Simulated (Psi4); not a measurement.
**CAM-B3LYP/def2-TZVP run of SiH3Br (SMILES [SiH3]Br)**

Aim: the vertical ionisation energy of SiH3Br at CAM-B3LYP/def2-TZVP, from 2 runs. 

Program for the calculation: Psi4 1.11.

1 further run of the same task is left out (set aside as unsound or not needed).

**What is known from experiment.**

All values here refer to gaseous SiH₃Br and are taken from reference compilations.

Microwave spectroscopy gives the Si–Br bond length. One compilation lists 2.210 Å [4]; another lists 2.209 Å [3], an old value that is labelled as an equilibrium length but is probably an effective one. An effective length includes zero-point motion and would normally exceed the minimum-energy distance by a few thousandths of an ångström, more than the difference between the two entries.

Four of the molecule's six fundamentals, all from vibrational spectroscopy, are given here. The two Si–H stretches nearly coincide, with the symmetric ν₁ (a₁) at 2200 cm⁻¹ and the degenerate ν₄ (e) at 2196 cm⁻¹ [2]. The symmetric SiH₃ deformation ν₂ (a₁) lies at 930 cm⁻¹, and the Si–Br stretch ν₃ (a₁) at 430 cm⁻¹ [2]. These are observed transitions, not harmonic frequencies. Anharmonicity matters most for the Si–H stretches, whose harmonic wavenumbers lie higher by roughly 80 cm⁻¹, far more than the separation of ν₁ and ν₄.

Gas-phase measurement of the electric dipole moment gives a total of 1.33 ± 0.03 D [1].

Photoelectron spectroscopy of the gas gives a Si 2p binding energy of 108.0 eV [5], quoted as one energy for the 2p level as a whole.

Sources

[1] a printed reference work, on gas-phase electric dipole moments of inorganic molecules
[2] a printed reference work, on vibrational frequencies of small polyatomic molecules
[3] a printed reference work, on microwave rotational spectra and molecular bond lengths
[4] a printed reference work, on gas-phase molecular structures of inorganic molecules
[5] a printed reference work, on core-level binding energies from photoelectron spectroscopy

The runs below aren't set against these values.

## Step 1: The structure to begin with

SiH3Br has 5 atoms, charge 0, and is taken as a singlet. As SMILES, `[SiH3]Br`. The coordinates come from a PBE0-D4/def2-TZVP relaxation.

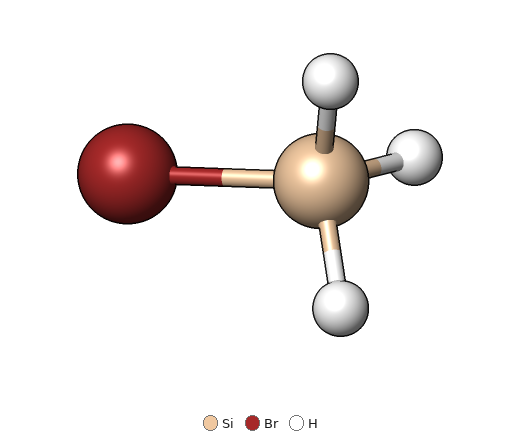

The structure, seen from a chosen angle (silicon light orange, bromine red, hydrogen white).

## Step 2: The energy at CAM-B3LYP/def2-TZVP

brh3si.in

```
memory 2200 mb

molecule molecule1 {
  Si    -0.147420     0.056100    -0.043220
  Br     1.853020    -0.705130     0.543250
  H     -1.064550    -0.105170     1.107850
  H     -0.625550    -0.731350    -1.202270
  H     -0.015510     1.485560    -0.405610
  symmetry c1
}

set globals {
  basis def2-TZVP
  puream true
  e_convergence 1e-09
  d_convergence 1e-08
  scf_type pk
  dft_radial_points 99
  dft_spherical_points 590
}

result, w = energy('cam-b3lyp', return_wfn=True)
oeprop(w, 'WIBERG_LOWDIN_INDICES', 'MAYER_INDICES', 'DIPOLE')
print_variables()
```

Run with:

```console
$ psi4 brh3si.in brh3si.out -n 1
```

brh3si.out:

```text
[...]
  Running in c1 symmetry.
[...]
  Nuclear repulsion =  150.830234135502508
[...]
  Multiplicity = 1
[...]
  Nalpha       = 26
  Nbeta        = 26
[...]
    Number of basis functions: 103
[...]
   @RKS iter   1: -2865.31974140907414   -1.46983e+00   1.43565e-02 DIIS/ADIIS
[...]
   @RKS iter  10: -2865.62547530673191   -1.00044e-11   3.27076e-09 DIIS
[...]
    Orbital Energies [Eh]
    ---------------------
    Doubly Occupied:
       1A   -482.918797     2A    -66.225048     3A    -62.561696
       4A    -56.378719     5A    -56.376497     6A    -56.376497
       7A     -8.764041     8A     -6.592624     9A     -6.585518
      10A     -6.585518    11A     -5.386808    12A     -3.747208
      13A     -3.743715    14A     -3.743715    15A     -2.709675
      16A     -2.707471    17A     -2.707471    18A     -2.701777
      19A     -2.701776    20A     -0.863711    21A     -0.626571
      22A     -0.445702    23A     -0.445701    24A     -0.431755
      25A     -0.360040    26A     -0.360040
[...]
  @RKS Final Energy: -2865.62547530673191
   => Energetics <=
    Nuclear Repulsion Energy =            150.8302341355025078
    One-Electron Energy =               -4285.9743654131016228
    Two-Electron Energy =                1357.6941853244129561
    DFT Exchange-Correlation Energy =     -88.1755293535467928
    Empirical Dispersion Energy =           0.0000000000000000
    VV10 Nonlocal Energy =                  0.0000000000000000
    Total Energy =                      -2865.6254753067323691
[...]
 Multipole Moments:
 ------------------------------------------------------------------------------------
     Multipole            Electronic (a.u.)      Nuclear  (a.u.)        Total (a.u.)
 ------------------------------------------------------------------------------------
 L = 1.  Multiply by 2.5417464519 to convert [e a0] to [Debye]
 Dipole X            :          9.5885145          -10.0739417           -0.4854272
 Dipole Y            :         -3.6487238            3.8334458            0.1847220
 Dipole Z            :          2.8110588           -2.9533757           -0.1423169
 Magnitude           :                                                    0.5385312
[...]
```

Run time: 8.7 s. Hardware: 1 thread of AMD EPYC 9R45 (Zen 5), shared host; peak memory 1.2 GiB.

## Step 3: The doublet cation: energy and gradient at UCAM-B3LYP/def2-TZVP

input.json

```json
{
  "schema_name": "qcschema_input",
  "schema_version": 1,
  "molecule": {
    "schema_name": "qcschema_molecule",
    "schema_version": 2,
    "symbols": ["Si", "Br", "H", "H", "H"],
    "geometry": [-0.27858343, 0.10601364, -0.08167396, 3.5017003, -1.33250258, 1.02659372, -2.01170795, -0.1987425, 2.09353309, -1.18211818, -1.3820512, -2.27196103, -0.02930965, 2.80730154, -0.76649181],
    "molecular_charge": 1,
    "molecular_multiplicity": 2,
    "fix_symmetry": "c1",
    "fix_com": true,
    "fix_orientation": true
  },
  "driver": "gradient",
  "model": {
    "method": "cam-b3lyp",
    "basis": "def2-TZVP"
  },
  "keywords": {
    "reference": "uks",
    "puream": true,
    "e_convergence": 1e-09,
    "d_convergence": 1e-08,
    "scf_type": "pk",
    "dft_radial_points": 99,
    "dft_spherical_points": 590,
    "maxiter": 100,
    "scf_properties": ["QUADRUPOLE", "WIBERG_LOWDIN_INDICES", "DIPOLE"]
  }
}
```

Run with:

```console
$ psi4 --qcschema input.json -n 1 --memory 2200MB
```

stdout, cut to the lines that bear on the results:

```text
[...]
  Running in c1 symmetry.
[...]
  Nuclear repulsion =  150.830234156894988
[...]
  Multiplicity = 2
[...]
  Nalpha       = 26
  Nbeta        = 25
[...]
    Number of basis functions: 103
[...]
   @UKS iter   1: -2864.98984755350148   -1.13994e+00   1.34030e-02 ADIIS/DIIS
[...]
   @UKS iter  44: -2865.22184839488273   -9.68612e-11   9.29009e-09 DIIS
[...]
   @S^2 Observed:                7.558574769E-01
[...]
  @UKS Final Energy: -2865.22184839488273
   => Energetics <=
    Nuclear Repulsion Energy =            150.8302341568949885
    One-Electron Energy =               -4270.9635983133994159
    Two-Electron Energy =                1342.8959376036134472
    DFT Exchange-Correlation Energy =     -87.9844218419915620
    Empirical Dispersion Energy =           0.0000000000000000
    VV10 Nonlocal Energy =                  0.0000000000000000
    Total Energy =                      -2865.2218483948822723
[...]
 Multipole Moments:
 ------------------------------------------------------------------------------------
     Multipole            Electronic (a.u.)      Nuclear  (a.u.)        Total (a.u.)
 ------------------------------------------------------------------------------------
 L = 1.  Multiply by 2.5417464519 to convert [e a0] to [Debye]
 Dipole X            :       -113.9819441          115.4362067            1.4542626
 Dipole Y            :         43.3362818          -43.9268915           -0.5906097
 Dipole Z            :        -33.3128875           33.8424250            0.5295376
 Magnitude           :                                                    1.6565354
 L = 2.  Multiply by 1.3450342976 to convert [e a0^2] to [Debye ang]
 Quadrupole XX       :       -449.2199937          435.6984282          -13.5215655
 Quadrupole XY       :        158.8630580         -161.7730563           -2.9099982
[...]
  -Total Gradient:
     Atom            X                  Y                   Z
    ------   -----------------  -----------------  -----------------
       1        0.031715837531    -0.018407365374     0.026871060400
       2       -0.014256313764     0.006730049926    -0.007797662171
       3       -0.005607740101     0.004688470563    -0.008738303279
       4       -0.005736429551     0.004196003926    -0.004916017411
       5       -0.006120006234     0.002794795218    -0.005420660964
[...]
```

The result, in JSON:

```text
{
 "driver": "gradient",
 "model": {
  "method": "cam-b3lyp",
  "basis": "def2-TZVP"
 },
 "success": true,
 "return_result": [0.03171583753057998, -0.01840736537358529, 0.026871060400470312, -0.014256313763575126, 0.006730049926103626, -0.007797662171338711, -0.005607740101215342, 0.004688470563180563, -0.008738303278531881, -0.005736429551471009, 0.0041960039256218815, -0.004916017411270374, -0.00612000623406633, 0.0027947952182992702, -0.005420660964340202],
 "properties": {
  "calcinfo_nbasis": 103,
  "calcinfo_nmo": 103,
  "calcinfo_nalpha": 26,
  "calcinfo_nbeta": 25,
  "calcinfo_natom": 5,
  "nuclear_repulsion_energy": 150.830234156895,
  "return_energy": -2865.2218483948827,
  "return_gradient": [0.03171583753057998, -0.01840736537358529, 0.026871060400470312, -0.014256313763575126, 0.006730049926103626, -0.007797662171338711, -0.005607740101215342, 0.004688470563180563, -0.008738303278531881, -0.005736429551471009, 0.0041960039256218815, -0.004916017411270374, -0.00612000623406633, 0.0027947952182992702, -0.005420660964340202],
  "scf_one_electron_energy": -4270.963598313399,
  "scf_two_electron_energy": 1342.8959376036134,
  "scf_xc_energy": -87.98442184199156,
  "scf_dipole_moment": [1.454262621137417, -0.5906096861259726, 0.5295375583803263],
  "scf_total_energy": -2865.2218483948827,
  "scf_total_gradient": [0.03171583753057998, -0.01840736537358529, 0.026871060400470312, -0.014256313763575126, 0.006730049926103626, -0.007797662171338711, -0.005607740101215342, 0.004688470563180563, -0.008738303278531881, -0.005736429551471009, 0.0041960039256218815, -0.004916017411270374, -0.00612000623406633, 0.0027947952182992702, -0.005420660964340202],
  "scf_iterations": 44
 }
}
```

Wall time 53 s (1 thread of AMD EPYC 9R45 (Zen 5), shared host); peak memory 1.2 GiB.

## Step 4: Summary of results

At CAM-B3LYP/def2-TZVP:

```
                                          quantity           value
                      singlet SiH3Br: total energy  -2865.62548 Eh
                     singlet SiH3Br: dipole moment          1.37 D
                       singlet SiH3Br: HOMO energy        -9.80 eV
                       singlet SiH3Br: LUMO energy         0.66 eV
                     singlet SiH3Br: HOMO–LUMO gap        10.46 eV
                      doublet cation: total energy  -2865.22185 Eh
doublet cation: HOMO energy (highest over α and β)       -16.62 eV
 doublet cation: LUMO energy (lowest over α and β)       -12.18 eV
                              doublet cation: ⟨S²⟩           0.756
          doublet cation: largest force on an atom      2.338 eV/Å
vertical ionisation energy (to the doublet cation)       10.983 eV
```

In words: Removing an electron at fixed nuclei costs 10.98 eV (253 kcal/mol). −ε(HOMO) before ionisation, 9.80 eV, is 1.19 eV below this ionisation energy.
